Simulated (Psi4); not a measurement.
**PH (SMILES [PH]): UDSD-PBEP86/cc-pVTZ (density fitting for correlation)**

Aim: the energy change on altering one bond length of PH at UDSD-PBEP86/cc-pVTZ (density fitting for correlation), from 2 runs. 

Program for the calculation: Psi4 1.11.

2 further runs of the same task are left out: 1 that didn't finish, 1 set aside as unsound or not needed.

**Experimental background.**

The values here are for the free PH radical in the gas phase and its deuterated form PD, all taken from reference works. For the X ³Σ⁻ ground state, an equilibrium P–H bond length of 1.422 Å is tabulated [2]. Rotational analysis of the emission bands of ³¹P²H gives r₀ = 1.429 Å in the same state and 1.461 Å in the excited A ³Π state [3], so the bond lengthens by 0.032 Å on excitation. The r₀ values are effective lengths for the lowest vibrational level and include zero-point motion, which makes them longer than the equilibrium length by roughly 0.01 Å.

The rotational constants B₀, from the electronic emission spectrum, are 8.412 cm⁻¹ (X ³Σ⁻) and 8.025 cm⁻¹ (A ³Π) for ³¹P¹H, and 4.363 and 4.175 cm⁻¹ for the same two states of ³¹P²H [3]. Deuteration nearly halves B₀ because it almost doubles the reduced mass, while the drop from X to A in both isotopologues reflects the longer bond of the excited state. These constants also refer to the lowest vibrational level, and so lie slightly below the equilibrium constants.

The harmonic frequency ωₑ of the ground state is tabulated as 2380 cm⁻¹ [2], but this is an old value, and later measurements give about 2365 cm⁻¹. The electron affinity of the neutral radical is 1.03 eV [1].

Sources

[1] a printed reference work, on molecular dipole moments, polarizabilities and electron affinities
[2] a printed reference work, on ab initio calculations of small molecule properties
[3] a printed reference work, on spectroscopic constants of diatomic molecules

This is context; the session makes no direct comparison.

**1. Starting point**

PH: 2 atoms, total charge 0, spin state triplet. SMILES: `[PH]`. The coordinates come from a PBE0-D4/def2-TZVP relaxation.

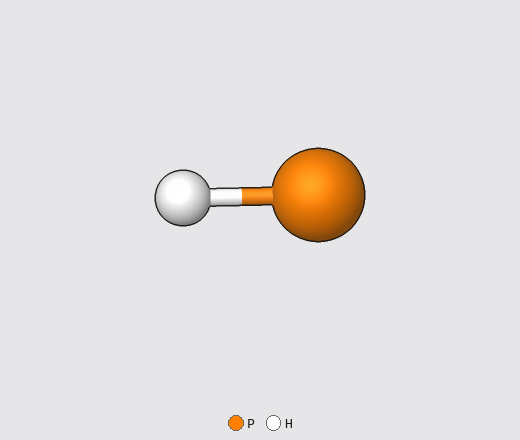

The structure, seen from a chosen angle (phosphorus orange, hydrogen white).

**2. A single-point energy at UDSD-PBEP86/cc-pVTZ (density fitting for correlation)**

Contents of run.py:

```python
import psi4

psi4.set_memory(2200000000)
psi4.set_num_threads(1)
psi4.core.set_output_file('hp.out', False)

mol = psi4.geometry("""
0 3
P      0.00000000     0.00000000    -0.02760890
H      0.00000000     0.00000000     2.67146803
units au
symmetry c1
""")

psi4.set_options({
    'basis': 'cc-pVTZ',
    'reference': 'uks',
    'puream': True,
    'e_convergence': 1e-09,
    'd_convergence': 1e-08,
    'scf_type': 'pk',
    'dft_radial_points': 99,
    'dft_spherical_points': 590,
    'num_frozen_docc': 5,
    'maxiter': 100,
})

result = psi4.energy('DSD-PBEP86', molecule=mol)
print(f'DSD-PBEP86 energy: {result:.10f} Eh')
for k, v in sorted(psi4.core.scalar_variables().items()):
    print(f'{k:45s} {v:18.10f}')
```

Run with:

```bash
$ python run.py
```

hp.out:

```text
[...]
  Running in c1 symmetry.
[...]
  Nuclear repulsion =    5.557455526100918
[...]
  Multiplicity = 3
[...]
  Nalpha       = 9
  Nbeta        = 7
[...]
    Number of basis functions: 48
[...]
   @UKS iter   1:  -341.52770746010060   -5.16142e-01   3.05734e-03 DIIS/ADIIS
[...]
   @UKS iter  11:  -341.53914870679131    8.65157e-10   2.42430e-09 DIIS
[...]
   @S^2 Observed:                2.017515620E+00
[...]
    Orbital Energies [Eh]
    ---------------------
    Alpha Occupied:
       1A    -78.969730     2A     -7.191280     3A     -5.180768
       4A     -5.180768     5A     -5.167812     6A     -0.775706
       7A     -0.434725     8A     -0.344811     9A     -0.344811
    Alpha Virtual:
      10A      0.102481    11A      0.239434    12A      0.341024
      13A      0.341024    14A      0.344625    15A      0.344625
      16A      0.347033    17A      0.347033    18A      0.354111
      19A      0.473515    20A      0.670878    21A      0.923630
      22A      0.923630    23A      1.195074    24A      1.392068
      25A      1.392068    26A      1.394425    27A      1.394425
[...]
  @UKS Final Energy:  -341.53914870679131
   => Energetics <=
    Nuclear Repulsion Energy =              5.5574555261009175
    One-Electron Energy =                -483.2110413113353502
    Two-Electron Energy =                 142.7886294928341613
    DFT Exchange-Correlation Energy =      -6.6741924143910039
    Empirical Dispersion Energy =           0.0000000000000000
    VV10 Nonlocal Energy =                  0.0000000000000000
    Total Energy =                       -341.5391487067913090
[...]
 Multipole Moments:
 ------------------------------------------------------------------------------------
     Multipole            Electronic (a.u.)      Nuclear  (a.u.)        Total (a.u.)
 ------------------------------------------------------------------------------------
 L = 1.  Multiply by 2.5417464519 to convert [e a0] to [Debye]
 Dipole X            :         -0.0000000            0.0000000           -0.0000000
 Dipole Y            :         -0.0000000            0.0000000           -0.0000000
 Dipole Z            :         -1.1304568            1.3381952            0.2077384
 Magnitude           :                                                    0.2077384
[...]
```

The script printed:

```text
DSD-PBEP86 energy: -341.5970656998 Eh
CURRENT ENERGY                                   -341.5970656998
CURRENT REFERENCE ENERGY                         -341.5391487068
DD SOLVATION ENERGY                                 0.0000000000
DFT FUNCTIONAL TOTAL ENERGY                      -341.5391487068
DFT TOTAL ENERGY                                 -341.5970656998
DFT VV10 ENERGY                                     0.0000000000
DFT XC ENERGY                                      -6.6741924144
DOUBLE-HYBRID CORRECTION ENERGY                    -0.0579169931
DSD-PBEP86 DOUBLE-HYBRID CORRECTION ENERGY         -0.0579169931
DSD-PBEP86 TOTAL ENERGY                          -341.5970656998
GRID ELECTRONS ALPHA                                9.0000000001
GRID ELECTRONS BETA                                 7.0000000001
GRID ELECTRONS TOTAL                               16.0000000002
NUCLEAR REPULSION ENERGY                            5.5574555261
ONE-ELECTRON ENERGY                              -483.2110413113
PCM POLARIZATION ENERGY                             0.0000000000
PE ENERGY                                           0.0000000000
SCF ITERATION ENERGY                             -341.5391487068
SCF ITERATIONS                                     11.0000000000
SCF TOTAL ENERGY                                 -341.5391487068
TWO-ELECTRON ENERGY                               142.7886294928
XC GRID RADIAL POINTS                              99.0000000000
XC GRID SPHERICAL POINTS                          590.0000000000
XC GRID TOTAL POINTS                           110470.0000000000
```

Run time: 13 s. Hardware: 1 thread of Intel Xeon at 2.50GHz (Skylake/Cascade Lake), shared host; peak memory 0.56 GiB.

**3. The distorted shape**

Contents of run.py:

```python
import psi4

psi4.set_memory(2200000000)
psi4.set_num_threads(1)
psi4.core.set_output_file('psi4.out', False)

geom = psi4.geometry("""
0 3
P      0.000000     0.000000    -0.228820
H      0.000000     0.000000     1.413680
symmetry c1
""")

options = {'basis': 'cc-pVTZ', 'reference': 'uks', 'puream': True, 'e_convergence': 1e-09, 'd_convergence': 1e-08, 'scf_type': 'pk', 'dft_radial_points': 99, 'dft_spherical_points': 590, 'num_frozen_docc': 5, 'maxiter': 100}
psi4.set_options(options)

e, wfn = psi4.energy("dsd-pbep86", molecule=geom, return_wfn=True)
print('E =', round(e, 9))
for k, v in sorted(psi4.core.scalar_variables().items()):
    print(f'{k:45s} {v:18.10f}')
```

Run with:

```bash
$ python run.py
```

psi4.out:

```text
[...]
  Running in c1 symmetry.
[...]
  Nuclear repulsion =    4.832668590593607
[...]
  Multiplicity = 3
[...]
  Nalpha       = 9
  Nbeta        = 7
[...]
    Number of basis functions: 48
[...]
   @UKS iter   1:  -341.51303519247790   -5.78352e-01   2.98126e-03 ADIIS/DIIS
[...]
   @UKS iter  12:  -341.52505993338696   -6.25278e-13   2.37578e-09 DIIS
[...]
   @S^2 Observed:                2.017555280E+00
[...]
    Orbital Energies [Eh]
    ---------------------
    Alpha Occupied:
       1A    -78.986295     2A     -7.204309     3A     -5.193635
       4A     -5.193635     5A     -5.181148     6A     -0.756686
       7A     -0.412994     8A     -0.347668     9A     -0.347668
    Alpha Virtual:
      10A      0.064913    11A      0.258923    12A      0.339559
      13A      0.339559    14A      0.342471    15A      0.342471
      16A      0.344878    17A      0.344878    18A      0.346875
      19A      0.452019    20A      0.614464    21A      0.871707
      22A      0.871707    23A      1.178945    24A      1.387436
      25A      1.387436    26A      1.396425    27A      1.396425
[...]
  @UKS Final Energy:  -341.52505993338696
   => Energetics <=
    Nuclear Repulsion Energy =              4.8326685905936069
    One-Electron Energy =                -481.6853079807040672
    Two-Electron Energy =                 141.9869527453984688
    DFT Exchange-Correlation Energy =      -6.6593732886749368
    Empirical Dispersion Energy =           0.0000000000000000
    VV10 Nonlocal Energy =                  0.0000000000000000
    Total Energy =                       -341.5250599333869559
[...]
 Multipole Moments:
 ------------------------------------------------------------------------------------
     Multipole            Electronic (a.u.)      Nuclear  (a.u.)        Total (a.u.)
 ------------------------------------------------------------------------------------
 L = 1.  Multiply by 2.5417464519 to convert [e a0] to [Debye]
 Dipole X            :         -0.0000000            0.0000000           -0.0000000
 Dipole Y            :         -0.0000000            0.0000000           -0.0000000
 Dipole Z            :         -1.4606372            1.5388931            0.0782559
 Magnitude           :                                                    0.0782559
[...]
```

The script printed:

```text
E = -341.584099382
CURRENT ENERGY                                   -341.5840993817
CURRENT REFERENCE ENERGY                         -341.5250599334
DD SOLVATION ENERGY                                 0.0000000000
DFT FUNCTIONAL TOTAL ENERGY                      -341.5250599334
DFT TOTAL ENERGY                                 -341.5840993817
DFT VV10 ENERGY                                     0.0000000000
DFT XC ENERGY                                      -6.6593732887
DOUBLE-HYBRID CORRECTION ENERGY                    -0.0590394483
DSD-PBEP86 DOUBLE-HYBRID CORRECTION ENERGY         -0.0590394483
DSD-PBEP86 TOTAL ENERGY                          -341.5840993817
GRID ELECTRONS ALPHA                                8.9999999969
GRID ELECTRONS BETA                                 6.9999999967
GRID ELECTRONS TOTAL                               15.9999999935
NUCLEAR REPULSION ENERGY                            4.8326685906
ONE-ELECTRON ENERGY                              -481.6853079807
PCM POLARIZATION ENERGY                             0.0000000000
PE ENERGY                                           0.0000000000
SCF ITERATION ENERGY                             -341.5250599334
SCF ITERATIONS                                     12.0000000000
SCF TOTAL ENERGY                                 -341.5250599334
TWO-ELECTRON ENERGY                               141.9869527454
XC GRID RADIAL POINTS                              99.0000000000
XC GRID SPHERICAL POINTS                          590.0000000000
XC GRID TOTAL POINTS                           110564.0000000000
```

It took 12 s on 1 thread of Intel Xeon at 2.50GHz (Skylake/Cascade Lake), shared host; peak memory 0.56 GiB.

**4. Results**

Level: UDSD-PBEP86/cc-pVTZ (density fitting for correlation), 5 core orbitals frozen.

```
                                                                 quantity          value
                                                first shape: total energy  -341.59707 Eh
    first shape: HOMO energy (SCF part's orbitals) (highest over α and β)       -9.38 eV
     first shape: LUMO energy (SCF part's orbitals) (lowest over α and β)       -0.37 eV
                                                        first shape: ⟨S²⟩          2.018
                                            distorted shape: total energy  -341.58410 Eh
distorted shape: HOMO energy (SCF part's orbitals) (highest over α and β)       -9.46 eV
 distorted shape: LUMO energy (SCF part's orbitals) (lowest over α and β)       -0.43 eV
                                                    distorted shape: ⟨S²⟩          2.018
        energy change with the P1–H2 bond stretched from 1.428 to 1.643 Å       0.353 eV
```

In words: With the P1–H2 bond stretched from 1.428 to 1.643 Å the energy rises by 0.35 eV (34.0 kJ/mol). The first shape isn't relaxed at this level, so the change isn't measured from a minimum.
